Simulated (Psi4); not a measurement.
**SiH3Br (SiBrH3): M06-L/cc-pVTZ**

Aim: the vertical ionisation energy of SiH3Br (SiBrH3) at M06-L/cc-pVTZ, from 2 runs. 

Program for the calculation: Psi4 1.11.

2 further runs of the same task are left out: 2 set aside as unsound or not needed.

**What is known from experiment.**

All values here refer to gaseous SiH₃Br and are taken from reference compilations.

Microwave spectroscopy gives the Si–Br bond length. One compilation lists 2.210 Å [4]; another lists 2.209 Å [3], an old value that is labelled as an equilibrium length but is probably an effective one. An effective length includes zero-point motion and would normally exceed the minimum-energy distance by a few thousandths of an ångström, more than the difference between the two entries.

Four of the molecule's six fundamentals, all from vibrational spectroscopy, are given here. The two Si–H stretches nearly coincide, with the symmetric ν₁ (a₁) at 2200 cm⁻¹ and the degenerate ν₄ (e) at 2196 cm⁻¹ [2]. The symmetric SiH₃ deformation ν₂ (a₁) lies at 930 cm⁻¹, and the Si–Br stretch ν₃ (a₁) at 430 cm⁻¹ [2]. These are observed transitions, not harmonic frequencies. Anharmonicity matters most for the Si–H stretches, whose harmonic wavenumbers lie higher by roughly 80 cm⁻¹, far more than the separation of ν₁ and ν₄.

Gas-phase measurement of the electric dipole moment gives a total of 1.33 ± 0.03 D [1].

Photoelectron spectroscopy of the gas gives a Si 2p binding energy of 108.0 eV [5], quoted as one energy for the 2p level as a whole.

Sources

[1] a printed reference work, on gas-phase electric dipole moments of inorganic molecules
[2] a printed reference work, on vibrational frequencies of small polyatomic molecules
[3] a printed reference work, on microwave rotational spectra and molecular bond lengths
[4] a printed reference work, on gas-phase molecular structures of inorganic molecules
[5] a printed reference work, on core-level binding energies from photoelectron spectroscopy

This is context; the session makes no direct comparison.

### Step 1. The molecule

SiH3Br has 5 atoms, charge 0, and is taken as a singlet. As SMILES, `[H][Si]([H])([H])Br`. The shape is that of a GFN2-xTB optimisation.

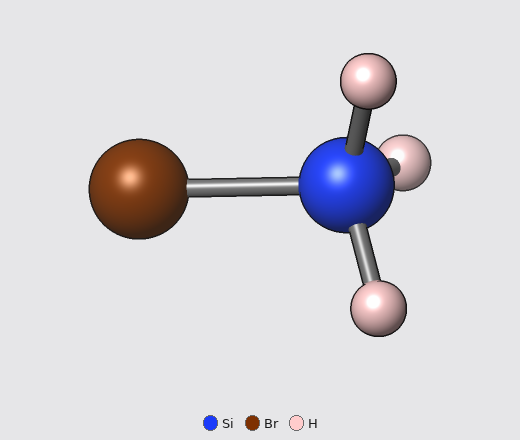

The structure, seen from a chosen angle (silicon blue, bromine brown, hydrogen pink).

### Step 2. Energy and gradient at M06-L/cc-pVTZ

Input file job.json:

```json
{
 "schema_name": "qcschema_input",
 "schema_version": 1,
 "molecule": {
  "schema_name": "qcschema_molecule",
  "schema_version": 2,
  "symbols": ["Si", "Br", "H", "H", "H"],
  "geometry": [-0.00315584, 0.00355269, -0.39196699, 0.0248688, -0.03732209, 3.78478128, 2.63817105, 0.02059801, -1.14600551, -1.33773712, 2.29749123, -1.09999068, -1.32214688, -2.28433873, -1.14683699],
  "molecular_charge": 0,
  "molecular_multiplicity": 1,
  "fix_symmetry": "c1",
  "fix_com": true,
  "fix_orientation": true
 },
 "driver": "gradient",
 "model": {
  "method": "m06-l",
  "basis": "cc-pVTZ"
 },
 "keywords": {
  "reference": "rks",
  "puream": true,
  "e_convergence": 1e-09,
  "d_convergence": 1e-08,
  "scf_type": "pk",
  "dft_radial_points": 99,
  "dft_spherical_points": 590
 }
}
```

Launch:

```bash
psi4 --qcschema job.json -n 1 --memory 1600MB
```

stdout:

```text
[...]
  Running in c1 symmetry.
[...]
  Nuclear repulsion =  152.061548387040659
[...]
  Multiplicity = 1
[...]
  Nalpha       = 26
  Nbeta        = 26
[...]
    Number of basis functions: 119
[...]
   @RKS iter   1: -2865.15788873409429   -1.34824e+00   1.02696e-02 ADIIS/DIIS
[...]
   @RKS iter  11: -2865.44690580879251   -2.22826e-11   5.80438e-09 DIIS
[...]
    Orbital Energies [Eh]
    ---------------------
    Doubly Occupied:
       1A   -482.124057     2A    -65.864347     3A    -62.380967
       4A    -56.085707     5A    -56.083417     6A    -56.083416
       7A     -8.693007     8A     -6.462567     9A     -6.454517
      10A     -6.454514    11A     -5.273615    12A     -3.585294
      13A     -3.580671    14A     -3.580670    15A     -2.535743
      16A     -2.533658    17A     -2.533656    18A     -2.527723
      19A     -2.527722    20A     -0.734233    21A     -0.517317
      22A     -0.356102    23A     -0.356068    24A     -0.338463
      25A     -0.267655    26A     -0.267622
[...]
  @RKS Final Energy: -2865.44690580879251
   => Energetics <=
    Nuclear Repulsion Energy =            152.0615483870406592
    One-Electron Energy =               -4289.1044915462007339
    Two-Electron Energy =                1384.9552604535347200
    DFT Exchange-Correlation Energy =    -113.3592231031671105
    Empirical Dispersion Energy =           0.0000000000000000
    VV10 Nonlocal Energy =                  0.0000000000000000
    Total Energy =                      -2865.4469058087925077
[...]
 Multipole Moments:
 ------------------------------------------------------------------------------------
     Multipole            Electronic (a.u.)      Nuclear  (a.u.)        Total (a.u.)
 ------------------------------------------------------------------------------------
 L = 1.  Multiply by 2.5417464519 to convert [e a0] to [Debye]
 Dipole X            :         -0.8089592            0.8045133           -0.0044459
 Dipole Y            :          1.2283675           -1.2227850            0.0055825
 Dipole Z            :       -124.1821826          123.5869738           -0.5952089
 Magnitude           :                                                    0.5952516
[...]
  -Total Gradient:
     Atom            X                  Y                   Z
    ------   -----------------  -----------------  -----------------
       1       -0.000180544809     0.000069590384    -0.012143860768
       2       -0.000000673912     0.000087170973    -0.006838805215
       3       -0.005723781019    -0.000064292671     0.006352360465
       4        0.002972836048    -0.005067821641     0.006211325582
       5        0.002941070652     0.004980817112     0.006300514593
[...]
```

The result, in JSON:

```text
{
 "driver": "gradient",
 "model": {
  "method": "m06-l",
  "basis": "cc-pVTZ"
 },
 "success": true,
 "return_result": [-0.00018054480863955255, 6.959038423671215e-05, -0.012143860768025365, -6.73912457944785e-07, 8.717097310132469e-05, -0.006838805215212573, -0.005723781019271457, -6.429267073764151e-05, 0.0063523604652806695, 0.0029728360476796445, -0.005067821640599018, 0.006211325582348867, 0.0029410706521713903, 0.004980817112000546, 0.006300514592979152],
 "properties": {
  "calcinfo_nbasis": 119,
  "calcinfo_nmo": 119,
  "calcinfo_nalpha": 26,
  "calcinfo_nbeta": 26,
  "calcinfo_natom": 5,
  "nuclear_repulsion_energy": 152.06154838704066,
  "return_energy": -2865.4469058087925,
  "return_gradient": [-0.00018054480863955255, 6.959038423671215e-05, -0.012143860768025365, -6.73912457944785e-07, 8.717097310132469e-05, -0.006838805215212573, -0.005723781019271457, -6.429267073764151e-05, 0.0063523604652806695, 0.0029728360476796445, -0.005067821640599018, 0.006211325582348867, 0.0029410706521713903, 0.004980817112000546, 0.006300514592979152],
  "scf_one_electron_energy": -4289.104491546201,
  "scf_two_electron_energy": 1384.9552604535347,
  "scf_xc_energy": -113.35922310316711,
  "scf_dipole_moment": [-0.00444593607570587, 0.005582509938469649, -0.5952088534360342],
  "scf_total_energy": -2865.4469058087925,
  "scf_total_gradient": [-0.00018054480863955255, 6.959038423671215e-05, -0.012143860768025365, -6.73912457944785e-07, 8.717097310132469e-05, -0.006838805215212573, -0.005723781019271457, -6.429267073764151e-05, 0.0063523604652806695, 0.0029728360476796445, -0.005067821640599018, 0.006211325582348867, 0.0029410706521713903, 0.004980817112000546, 0.006300514592979152],
  "scf_iterations": 11
 }
}
```

Run time: 88 s. Hardware: 1 thread of AMD EPYC 9R45 (Zen 5), shared host; peak memory 1.5 GiB.

### Step 3. The doublet cation: a single-point energy at UM06-L/cc-pVTZ

Input file input.inp:

```
memory 1600 mb

molecule m {
  1 2
  Si    -0.001670     0.001880    -0.207420
  Br     0.013160    -0.019750     2.002820
  H      1.396060     0.010900    -0.606440
  H     -0.707900     1.215780    -0.582090
  H     -0.699650    -1.208820    -0.606880
  units angstrom
  symmetry c1
  no_reorient
  no_com
}

set {
  basis cc-pVTZ
  reference uks
  puream true
  e_convergence 1e-09
  d_convergence 1e-08
  scf_type pk
  dft_radial_points 99
  dft_spherical_points 590
  maxiter 200
}

result, w = energy('m06-l', return_wfn=True)
oeprop(w, 'MULLIKEN_CHARGES', 'WIBERG_LOWDIN_INDICES', 'LOWDIN_CHARGES')
```

Launch:

```bash
psi4 -n 1 input.inp input.out
```

input.out, shortened:

```text
[...]
  Running in c1 symmetry.
[...]
  Nuclear repulsion =  152.061548320894701
[...]
  Multiplicity = 2
[...]
  Nalpha       = 26
  Nbeta        = 25
[...]
    Number of basis functions: 119
[...]
   @UKS iter   1: -2864.86076060011783   -1.05111e+00   9.15183e-03 DIIS/ADIIS
[...]
   @UKS iter  25: -2865.06166707964621   -2.09184e-11   7.02653e-09 DIIS
[...]
   @S^2 Observed:                7.553440659E-01
[...]
  @UKS Final Energy: -2865.06166707964621
   => Energetics <=
    Nuclear Repulsion Energy =            152.0615483208947012
    One-Electron Energy =               -4274.2711077060821481
    Two-Electron Energy =                1370.2064654274558961
    DFT Exchange-Correlation Energy =    -113.0585731219146339
    Empirical Dispersion Energy =           0.0000000000000000
    VV10 Nonlocal Energy =                  0.0000000000000000
    Total Energy =                      -2865.0616670796462131
[...]
 Multipole Moments:
 ------------------------------------------------------------------------------------
     Multipole            Electronic (a.u.)      Nuclear  (a.u.)        Total (a.u.)
 ------------------------------------------------------------------------------------
 L = 1.  Multiply by 2.5417464519 to convert [e a0] to [Debye]
 Dipole X            :         -0.6793944            0.8045131            0.1251187
 Dipole Y            :          1.2129206           -1.2227851           -0.0098644
 Dipole Z            :       -122.1383991          123.5869737            1.4485746
 Magnitude           :                                                    1.4540015
[...]
  Mulliken Charges: (a.u.)
   Center  Symbol    Alpha    Beta     Spin     Total
       1    SI     6.89101  6.87988  0.01113  0.22911
       2    BR    17.70227 16.89738  0.80489  0.40035
       3     H     0.49215  0.37006  0.12209  0.13779
       4     H     0.45806  0.42517  0.03289  0.11677
       5     H     0.45651  0.42750  0.02901  0.11599
   Total alpha = 26.00000, Total beta = 25.00000, Total charge =  1.00000
  Lowdin Charges: (a.u.)
   Center  Symbol    Alpha    Beta     Spin     Total
       1    SI     6.82863  6.73395  0.09469  0.43742
[...]
```

It took 92 s on 1 thread of AMD EPYC 9R45 (Zen 5), shared host; peak memory 1.5 GiB.

### Step 4. Summary of results

Level: M06-L/cc-pVTZ.

| quantity | value |
| --- | --- |
| singlet SiH3Br: total energy | -2865.44691 Eh |
| singlet SiH3Br: dipole moment | 1.51 D |
| singlet SiH3Br: HOMO energy | -7.28 eV |
| singlet SiH3Br: LUMO energy | -0.43 eV |
| singlet SiH3Br: HOMO–LUMO gap | 6.86 eV |
| singlet SiH3Br: largest force on an atom | 0.625 eV/Å |
| doublet cation: total energy | -2865.06167 Eh |
| doublet cation: HOMO energy (highest over α and β) | -14.15 eV |
| doublet cation: LUMO energy (lowest over α and β) | -13.74 eV |
| doublet cation: ⟨S²⟩ | 0.755 |
| vertical ionisation energy (to the doublet cation) | 10.483 eV |

In words: Removing an electron at fixed nuclei costs 10.48 eV (242 kcal/mol). The largest force (singlet SiH3Br) is 0.62 eV/Å: the shape isn't a stationary point for this species at this level. The negative HOMO energy of the first species, 7.28 eV, lies 3.20 eV below that difference. Mulliken charges (doublet cation) run from +0.12 on H5 to +0.40 on Br2; they depend strongly on the basis.
